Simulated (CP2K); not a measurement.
**B3LYP/aug-cc-pVDZ run of CF4 (SMILES FC(F)(F)F)**

Aim: the energy change on altering one bond length of CF4 at B3LYP/aug-cc-pVDZ, from 2 runs. 

The results are computed with CP2K 2026.2.

**Experimental background.**

Reference works give the enthalpy of formation of the gas from the elements as −933.03 kJ/mol under standard conditions [1] and as −933.2 kJ/mol [2]; a compiled value for 0 K is −927.9 kJ/mol [3]. The last is the closest to a calculated reaction energy, but it still contains zero-point motion. That of the molecule amounts to roughly 45 kJ/mol and is offset only in part by that of the elements.

The mean static polarisability, from the dielectric constant, is compiled as 4.270 × 10⁻⁴⁰ C² m² J⁻¹ [5]. A compiled polarisability volume of 38.38 × 10⁻²⁵ cm³ [6] is the same quantity in other units, and the two agree. A dielectric measurement also takes in the vibrational polarisation, which is large for the strongly polar C–F bonds, so a purely electronic polarisability at fixed nuclei lies lower.

The compiled proton affinity is 529.3 kJ/mol [4]. X-ray photoelectron spectroscopy of the free molecule gave a C 1s binding energy of 301.8 ± 0.2 eV, a compiled value from work of 1970 [7].

Two values are less secure. The compiled F 1s binding energy, 695.0 ± 0.2 eV by the same technique [7], is an old one and lies somewhat below later determinations. The first ionisation energy is compiled as 16.0 eV [8], but CF₄⁺ dissociates promptly to CF₃⁺ and F, so this figure is unsuitable for comparison with an adiabatic energy.

Sources

[1] a printed reference work, on standard thermodynamic data of inorganic and organic substances
[2] a printed reference work, on thermochemical and physical properties of inorganic compounds
[3] a printed reference work, on standard thermodynamic properties of substances
[4] a printed reference work, on gas-phase proton affinities of small molecules
[5] a printed reference work, on molecular polarisabilities and hyperpolarisabilities of small molecules
[6] a printed reference work, on physical properties of adsorbate gases and vapors
[7] a printed reference work, on core-level binding energies of small gas molecules
[8] a printed reference work, on ionization and energy loss in detector gases

This is context; the session makes no direct comparison.

**1. The molecule**

The species is CF4 (5 atoms), meant as a singlet with charge 0. SMILES: `FC(F)(F)F`. The shape is that of a PBE0-D4/def2-TZVP optimisation.

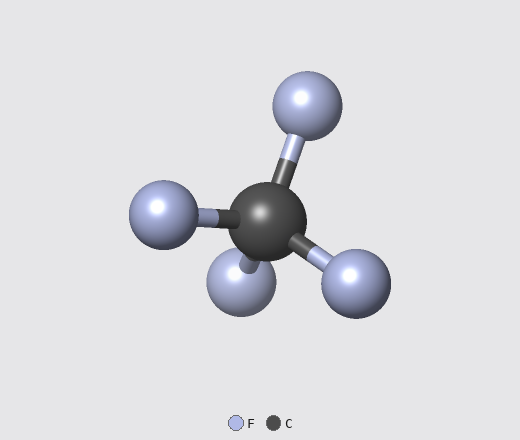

Viewed from a chosen angle; fluorine light blue, carbon dark grey.

**2. The energy at B3LYP/aug-cc-pVDZ**

File mol.inp:

```
&global
   project_name mol
   run_type ENERGY
   print_level MEDIUM
&end global
&force_eval
   method QS
   &dft
      basis_set_file_name ./aug_cc_pvdz.basis
      potential_file_name POTENTIAL
      charge 0
      multiplicity 1
      &qs
         method GAPW
         eps_default 1.0E-10
      &end qs
      &mgrid
         cutoff 280
         rel_cutoff 50
         ngrids 4
      &end mgrid
      &poisson
         periodic NONE
         poisson_solver MULTIPOLE
      &end poisson
      &scf
         scf_guess ATOMIC
         eps_scf 1.0E-07
         max_scf 80
         added_mos 5
         &diagonalization
            algorithm STANDARD
         &end diagonalization
         &mixing
            method DIRECT_P_MIXING
            alpha 0.4
         &end mixing
      &end scf
      &xc
         &xc_functional
            &hyb_gga_xc_b3lyp
            &end hyb_gga_xc_b3lyp
         &end xc_functional
         &hf
            fraction 0.2
            &screening
               eps_schwarz 1.0E-10
               screen_on_initial_p F
            &end screening
            &interaction_potential
               potential_type COULOMB
            &end interaction_potential
            &memory
               max_memory 1050
            &end memory
         &end hf
      &end xc
      &print
         &moments
            periodic F
            reference COM
            max_moment 1
         &end moments
         &mo ON
            energies T
            occupation_numbers T
            ndigits 6
            &each
               qs_scf 0
            &end each
            add_last NUMERIC
         &end mo
         &lowdin ON
         &end lowdin
         &hirshfeld OFF
         &end hirshfeld
      &end print
   &end dft
   &subsys
      &cell
         abc [angstrom] 10.6 10.6 10.6
         periodic NONE
      &end cell
      &coord
         SCALED T
         F    0.40530189   0.48271698   0.59225000
         C    0.48644340   0.47894340   0.49811792
         F    0.59469811   0.43303774   0.53853302
         F    0.44172642   0.40617925   0.40775000
         F    0.50404717   0.59382075   0.45392925
      &end coord
      &kind F
         basis_set aug-cc-pVDZ
         potential ALL
         lebedev_grid 194
         radial_grid 100
      &end kind
      &kind C
         basis_set aug-cc-pVDZ
         potential ALL
         lebedev_grid 194
         radial_grid 100
      &end kind
   &end subsys
&end force_eval
```

Run with:

```console
$ OMP_NUM_THREADS=1 cp2k.psmp mol.inp > mol.out
```

What it wrote:

```text
CP2K| version string:                                       CP2K version 2026.2
[...]
 GLOBAL| Method name                                                        CP2K
[...]
 GLOBAL| Run type                                                         ENERGY
[...]
 DFT| Spin restricted Kohn-Sham (RKS) calculation                            RKS
 DFT| Multiplicity                                                             1
[...]
 DFT| Charge                                                                   0
[...]
 FUNCTIONAL| HYB_GGA_XC_B3LYP:
[...]
 QS| Method:                                                                GAPW
[...]
 QS| Density cutoff [a.u.]:                                                140.0
[...]
 QS| Relative density cutoff [a.u.]:                                        25.0
[...]
                             - Atoms:                                          5
[...]
                             - Spherical basis functions:                    115
[...]
 Number of electrons:                                                         42
[...]
     1 P_Mix/Diag. 0.40E+00    6.8     0.92647119      -438.4685904504 -4.38E+02
[...]
    14 DIIS/Diag.  0.48E-07    1.4     0.00000004      -437.5429254511 -1.71E-13
  *** SCF run converged in    14 steps ***
[...]
  Overlap energy of the core charge distribution:               0.00000012510650
  Self energy of the core charge distribution:               -447.36630535824401
  Core Hamiltonian energy:                                    -26.02059078143530
  Hartree energy:                                              56.97217051405872
  Exchange-correlation energy:                                -12.85069103383887
  Hartree-Fock Exchange energy:                                -9.07927789341924
[...]
                     Mulliken Population Analysis
 #  Atom  Element  Kind  Atomic population                           Net charge
       1     F        1          9.351364                             -0.351364
       2     C        2          4.594452                              1.405548
       3     F        1          9.351390                             -0.351390
       4     F        1          9.351448                             -0.351448
       5     F        1          9.351346                             -0.351346
 # Total charge                             42.000000                 -0.000000
[...]
  Dipole moment [Debye]
    X=  0.2083687E-03 Y=  0.7478735E-03 Z=  0.2957274E-03  Total=      0.0008308
 ENERGY| Total FORCE_EVAL ( QS ) energy [hartree]           -437.542925451071085
[...]
```

It took 26 s on 1 thread of Arm Neoverse V2, shared host; peak memory 0.73 GiB.

**3. The distorted shape**

File qs.inp:

```
&GLOBAL
  PROJECT qs
  RUN_TYPE ENERGY
  PRINT_LEVEL MEDIUM
&END GLOBAL

&FORCE_EVAL
  METHOD Quickstep
  &DFT
    BASIS_SET_FILE_NAME ./aug_cc_pvdz.basis
    POTENTIAL_FILE_NAME POTENTIAL
    ! Quickstep
    &QS
      METHOD GAPW
      EPS_DEFAULT 1.0E-10
    &END QS
    ! real-space grids
    &MGRID
      CUTOFF 280
      REL_CUTOFF 50
      NGRIDS 4
    &END MGRID
    &POISSON
      PERIODIC NONE
      POISSON_SOLVER MULTIPOLE
    &END POISSON
    ! SCF settings
    &SCF
      SCF_GUESS ATOMIC
      EPS_SCF 1.0E-07
      MAX_SCF 100
      ADDED_MOS 3
      &DIAGONALIZATION
        ALGORITHM STANDARD
      &END DIAGONALIZATION
      &MIXING
        METHOD DIRECT_P_MIXING
        ALPHA 0.4
      &END MIXING
    &END SCF
    &XC
      &XC_FUNCTIONAL
        &HYB_GGA_XC_B3LYP
        &END HYB_GGA_XC_B3LYP
      &END XC_FUNCTIONAL
      &HF
        FRACTION 0.2
        &SCREENING
          EPS_SCHWARZ 1.0E-10
        &END SCREENING
        &MEMORY
          MAX_MEMORY 1050
        &END MEMORY
      &END HF
    &END XC
    ! extra output
    &PRINT
      &MOMENTS
        PERIODIC F
        REFERENCE COM
        MAX_MOMENT 1
      &END MOMENTS
      &MO ON
        ENERGIES T
        OCCUPATION_NUMBERS T
        NDIGITS 6
        &EACH
          QS_SCF 0
        &END EACH
        ADD_LAST NUMERIC
      &END MO
      &LOWDIN ON
      &END LOWDIN
      &HIRSHFELD OFF
      &END HIRSHFELD
      &MO_MOLDEN ON
        NDIGITS 8
      &END MO_MOLDEN
    &END PRINT
  &END DFT
  &SUBSYS
    ! box in angstrom
    &CELL
      ABC 10.6 10.8 10.8
      PERIODIC NONE
    &END CELL
    &COORD
      F     -0.707905     0.256682     1.276860
      C      0.152195     0.216682     0.279060
      F      1.299695    -0.269918     0.707460
      F     -0.464000    -0.786000    -0.966200
      F      0.338795     1.434382    -0.189340
    &END COORD
    &TOPOLOGY
      &CENTER_COORDINATES
      &END CENTER_COORDINATES
    &END TOPOLOGY
    &KIND F
      BASIS_SET aug-cc-pVDZ
      POTENTIAL ALL
      LEBEDEV_GRID 194
      RADIAL_GRID 100
    &END KIND
    &KIND C
      BASIS_SET aug-cc-pVDZ
      POTENTIAL ALL
      LEBEDEV_GRID 194
      RADIAL_GRID 100
    &END KIND
  &END SUBSYS
&END FORCE_EVAL
```

Run with:

```console
$ OMP_NUM_THREADS=1 cp2k.psmp -i qs.inp -o qs.out
```

What it wrote:

```text
CP2K| version string:                                       CP2K version 2026.2
[...]
 GLOBAL| Method name                                                        CP2K
[...]
 GLOBAL| Run type                                                         ENERGY
[...]
 DFT| Spin restricted Kohn-Sham (RKS) calculation                            RKS
 DFT| Multiplicity                                                             1
[...]
 DFT| Charge                                                                   0
[...]
 FUNCTIONAL| HYB_GGA_XC_B3LYP:
[...]
 QS| Method:                                                                GAPW
[...]
 QS| Density cutoff [a.u.]:                                                140.0
[...]
 QS| Relative density cutoff [a.u.]:                                        25.0
[...]
                             - Atoms:                                          5
[...]
                             - Spherical basis functions:                    115
[...]
 Number of electrons:                                                         42
[...]
     1 P_Mix/Diag. 0.40E+00    6.8     0.93903914      -438.0990384306 -4.38E+02
[...]
    15 DIIS/Diag.  0.30E-07    1.6     0.00000005      -437.4933111616 -5.12E-13
  *** SCF run converged in    15 steps ***
[...]
  Overlap energy of the core charge distribution:               0.00000009386502
  Self energy of the core charge distribution:               -447.36630535824401
  Core Hamiltonian energy:                                    -26.64057564975285
  Hartree energy:                                              57.50267604505842
  Exchange-correlation energy:                                -12.76727938661271
  Hartree-Fock Exchange energy:                                -9.03494854221364
[...]
                     Mulliken Population Analysis
 #  Atom  Element  Kind  Atomic population                           Net charge
       1     F        1          9.296738                             -0.296738
       2     C        2          4.644921                              1.355079
       3     F        1          9.296788                             -0.296788
       4     F        1          9.464858                             -0.464858
       5     F        1          9.296695                             -0.296695
 # Total charge                             42.000000                 -0.000000
[...]
  Dipole moment [Debye]
    X=  0.6174005E+00 Y=  0.1004217E+01 Z=  0.1246955E+01  Total=      1.7159640
 ENERGY| Total FORCE_EVAL ( QS ) energy [hartree]           -437.493311161647341
[...]
```

Wall time 31 s (1 thread of Arm Neoverse V2, shared host); peak memory 0.83 GiB.

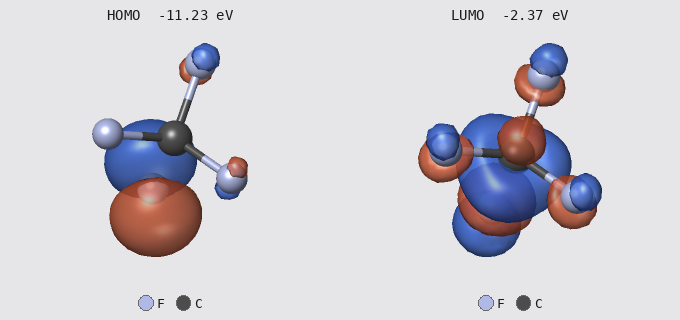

Frontier orbitals of this run, surfaces at ±0.2 Å^-3/2.

**4. Results**

Level: B3LYP/aug-cc-pVDZ.

```
                                                         quantity          value
                                        first shape: total energy  -437.54293 Eh
                                       first shape: dipole moment         0.00 D
                                         first shape: HOMO energy      -12.32 eV
                                         first shape: LUMO energy        0.21 eV
                                       first shape: HOMO–LUMO gap       12.53 eV
                                    distorted shape: total energy  -437.49331 Eh
                                   distorted shape: dipole moment         1.72 D
                                     distorted shape: HOMO energy      -11.23 eV
                                     distorted shape: LUMO energy       -2.37 eV
                                   distorted shape: HOMO–LUMO gap        8.86 eV
energy change with the C2–F4 bond stretched from 1.318 to 1.713 Å       1.350 eV
```

**Reading.** With the C2–F4 bond stretched from 1.318 to 1.713 Å the energy rises by 1.35 eV (31 kcal/mol). The first shape isn't relaxed at this level, so the change isn't measured from a minimum.
